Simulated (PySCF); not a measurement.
# CF2 (SMILES F[C]F) at CCSDT/STO-6G

What is the energy change on altering one bond length of CF2 at CCSDT/STO-6G? Input form: a Python script.

The results are computed with PySCF 2.14.0.

8 further runs of the same task are left out: 8 set aside as unsound or not needed.

**Experimental background.**

Difluorocarbene is a bent triatomic molecule with a singlet ground state, X ¹A₁. The values below are for the gas and come from reference works.

The rotational constants of the ground vibrational level are A₀ = 2.947 cm⁻¹, B₀ = 0.417 cm⁻¹ and C₀ = 0.365 cm⁻¹ [6], which make the molecule a nearly prolate asymmetric top. The F–C–F angle is 104.9° in the r₀ structure [6], an effective geometry that includes zero-point motion. The electric dipole moment is given as 0.47 D [4] and 0.46 D [5].

The enthalpy of formation from the elements, derived from a photoionization onset, is −199.7 ± 5.6 kJ/mol at 0 K and −199.2 ± 5.6 kJ/mol at 298 K [1]. Another compiled value at 298 K is −194.1 ± 9.2 kJ/mol [3], which agrees within the uncertainties. An old value for 0 K, −43.6 ± 1.5 kcal/mol [2], or about −180 kJ/mol, is less negative than later work indicates, and its stated uncertainty should not be relied on. In a comparison made through atomization energies, the zero-point energy of CF₂, roughly 18 kJ/mol, has to be subtracted from the static binding energy; it is larger than any of these uncertainties.

The electron affinity is listed as 0.165 ± 0.01 eV [8]. This is an older value, and later work gives about 0.18 eV.

In fluorocarbon plasmas, CF₂ has been detected by laser-induced fluorescence with excitation at 226 nm in the A ¹B₁ ← X ¹A₁ system [7]. That wavelength pumps a high vibronic band. It is neither the absorption maximum nor the band origin, which lies near 270 nm, and so is not a vertical or adiabatic excitation energy.

Sources

[1] a printed reference work, on dissociative photoionization thermochemistry of fluorinated ethenes
[2] a printed reference work, on enthalpies of formation of small gas molecules
[3] a printed reference work, on heats of formation of free radicals
[4] a printed reference work, on electric dipole moments of small molecules
[5] a printed reference work, on gas-phase electric dipole moments of small molecules
[6] a printed reference work, on rotational constants and geometry of small molecules
[7] a printed reference work, on laser-induced fluorescence detection of plasma species
[8] a printed reference work, on electron affinities of molecules and radicals

The runs below aren't set against these values.

## (1) The structure to begin with

CF2: 3 atoms, total charge 0, spin state singlet. SMILES: `F[C]F`. Geometry: relaxed at GFN2-xTB.

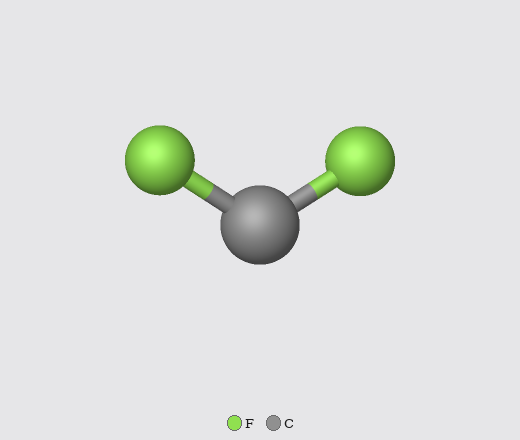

The structure, seen from a chosen angle (fluorine green, carbon grey).

## (2) A single-point energy at CCSDT/STO-6G

Input file mol.xyz:

```xyz
3
CF2
F      0.396940     1.032800     0.332770
C      0.326820    -0.272180     0.149730
F     -0.723760    -0.760620    -0.482500
```

Input file calc.py:

```python
from pyscf import gto, scf, cc

system = gto.M(
    atom='mol.xyz',
    verbose=3,
    basis='sto-6g',
    spin=0,
    max_memory=1860,
)

calc0 = scf.RHF(system)
calc0.conv_tol = 1e-10
calc0.kernel()
if not calc0.converged:
    calc0 = calc0.newton().run(calc0.mo_coeff, calc0.mo_occ)

mycc = cc.CCSDT(calc0, frozen=3)
mycc.kernel()
e_tot = mycc.e_tot
print('Final energy', e_tot)
```

Launch:

```sh
$ OMP_NUM_THREADS=1 python calc.py
```

Log:

```text
converged SCF energy = -235.601985307267
_make_eris_incore_RCCSDT

WARN: A large `blksize` is being used, which may cause large memory consumption
      for storing contraction intermediates. If memory is sufficient, consider using
      `pyscf.cc.rccsdt_highm.RCCSDT` instead.

RCCSDT converged
E(RCCSDT) = -235.7236777730966   E_corr = -0.1216924658295477
E_corr(same-spin) = -0.025085764830989
E_corr(oppo-spin) = -0.0966067009985587
Final energy -235.7236777730966
```

Wall time 1.1 s (1 thread of Arm Neoverse V2, shared host); peak memory 0.1 GiB.

## (3) The distorted shape

Input file job.py:

```python
from pyscf import gto, cc

mol = gto.M(
    atom='F 0.607039 1.130480 0.459206; C 0.536919 -0.174500 0.276166; F -0.723760 -0.760620 -0.482500',
    basis='sto-6g',
    max_memory=1860,
    verbose=3,
)

calc0 = mol.RHF()
calc0.conv_tol = 1e-10
calc0.kernel()
if not calc0.converged:
    calc0 = calc0.newton().run(calc0.mo_coeff, calc0.mo_occ)

mycc = cc.CCSDT(calc0, frozen=3)
mycc.kernel()
e_final = mycc.e_tot
print(f'total energy: {e_final:.8f} hartree')
```

Launch:

```sh
$ OMP_NUM_THREADS=1 python job.py
```

Log:

```text
converged SCF energy = -235.551017143882
_make_eris_incore_RCCSDT

WARN: A large `blksize` is being used, which may cause large memory consumption
      for storing contraction intermediates. If memory is sufficient, consider using
      `pyscf.cc.rccsdt_highm.RCCSDT` instead.

RCCSDT converged
E(RCCSDT) = -235.6967738824267   E_corr = -0.1457567385444351
E_corr(same-spin) = -0.0266106297681743
E_corr(oppo-spin) = -0.119146108776261
total energy: -235.69677388 hartree
```

It took 1.3 s on 1 thread of Arm Neoverse V2, shared host; peak memory 0.12 GiB.

## (4) Summary of results

Level: CCSDT/STO-6G, 3 core orbitals frozen.

| quantity | value |
| --- | --- |
| first shape: total energy | -235.72368 Eh |
| first shape: dipole moment (Hartree–Fock density) | 0.99 D |
| first shape: HOMO energy (Hartree–Fock orbitals) | -8.54 eV |
| first shape: LUMO energy (Hartree–Fock orbitals) | 6.43 eV |
| first shape: HOMO–LUMO gap (Hartree–Fock orbitals) | 14.97 eV |
| first shape: correlation energy (3 core orbitals frozen) | -121.7 mEh |
| first shape: T1 diagnostic | 0.022 |
| distorted shape: total energy | -235.69677 Eh |
| distorted shape: dipole moment (Hartree–Fock density) | 1.06 D |
| distorted shape: HOMO energy (Hartree–Fock orbitals) | -8.84 eV |
| distorted shape: LUMO energy (Hartree–Fock orbitals) | 5.49 eV |
| distorted shape: HOMO–LUMO gap (Hartree–Fock orbitals) | 14.33 eV |
| distorted shape: correlation energy (3 core orbitals frozen) | -145.8 mEh |
| distorted shape: T1 diagnostic | 0.032 |
| energy change with the C2–F3 bond stretched from 1.320 to 1.584 Å | 0.732 eV |

With the C2–F3 bond stretched from 1.320 to 1.584 Å the energy rises by 0.73 eV (16.9 kcal/mol). The first shape isn't relaxed at this level, so the change isn't measured from a minimum. The minimal basis adds a large error of its own. The T1 diagnostic (first shape) of 0.022 is above the customary mark for such species, so a single reference may not serve. The T1 diagnostic (distorted shape) of 0.032 is above the customary mark for such species, so a single reference may not serve. Mulliken charges (distorted shape) of the mean-field density run from -0.16 on F3 to +0.27 on C2.
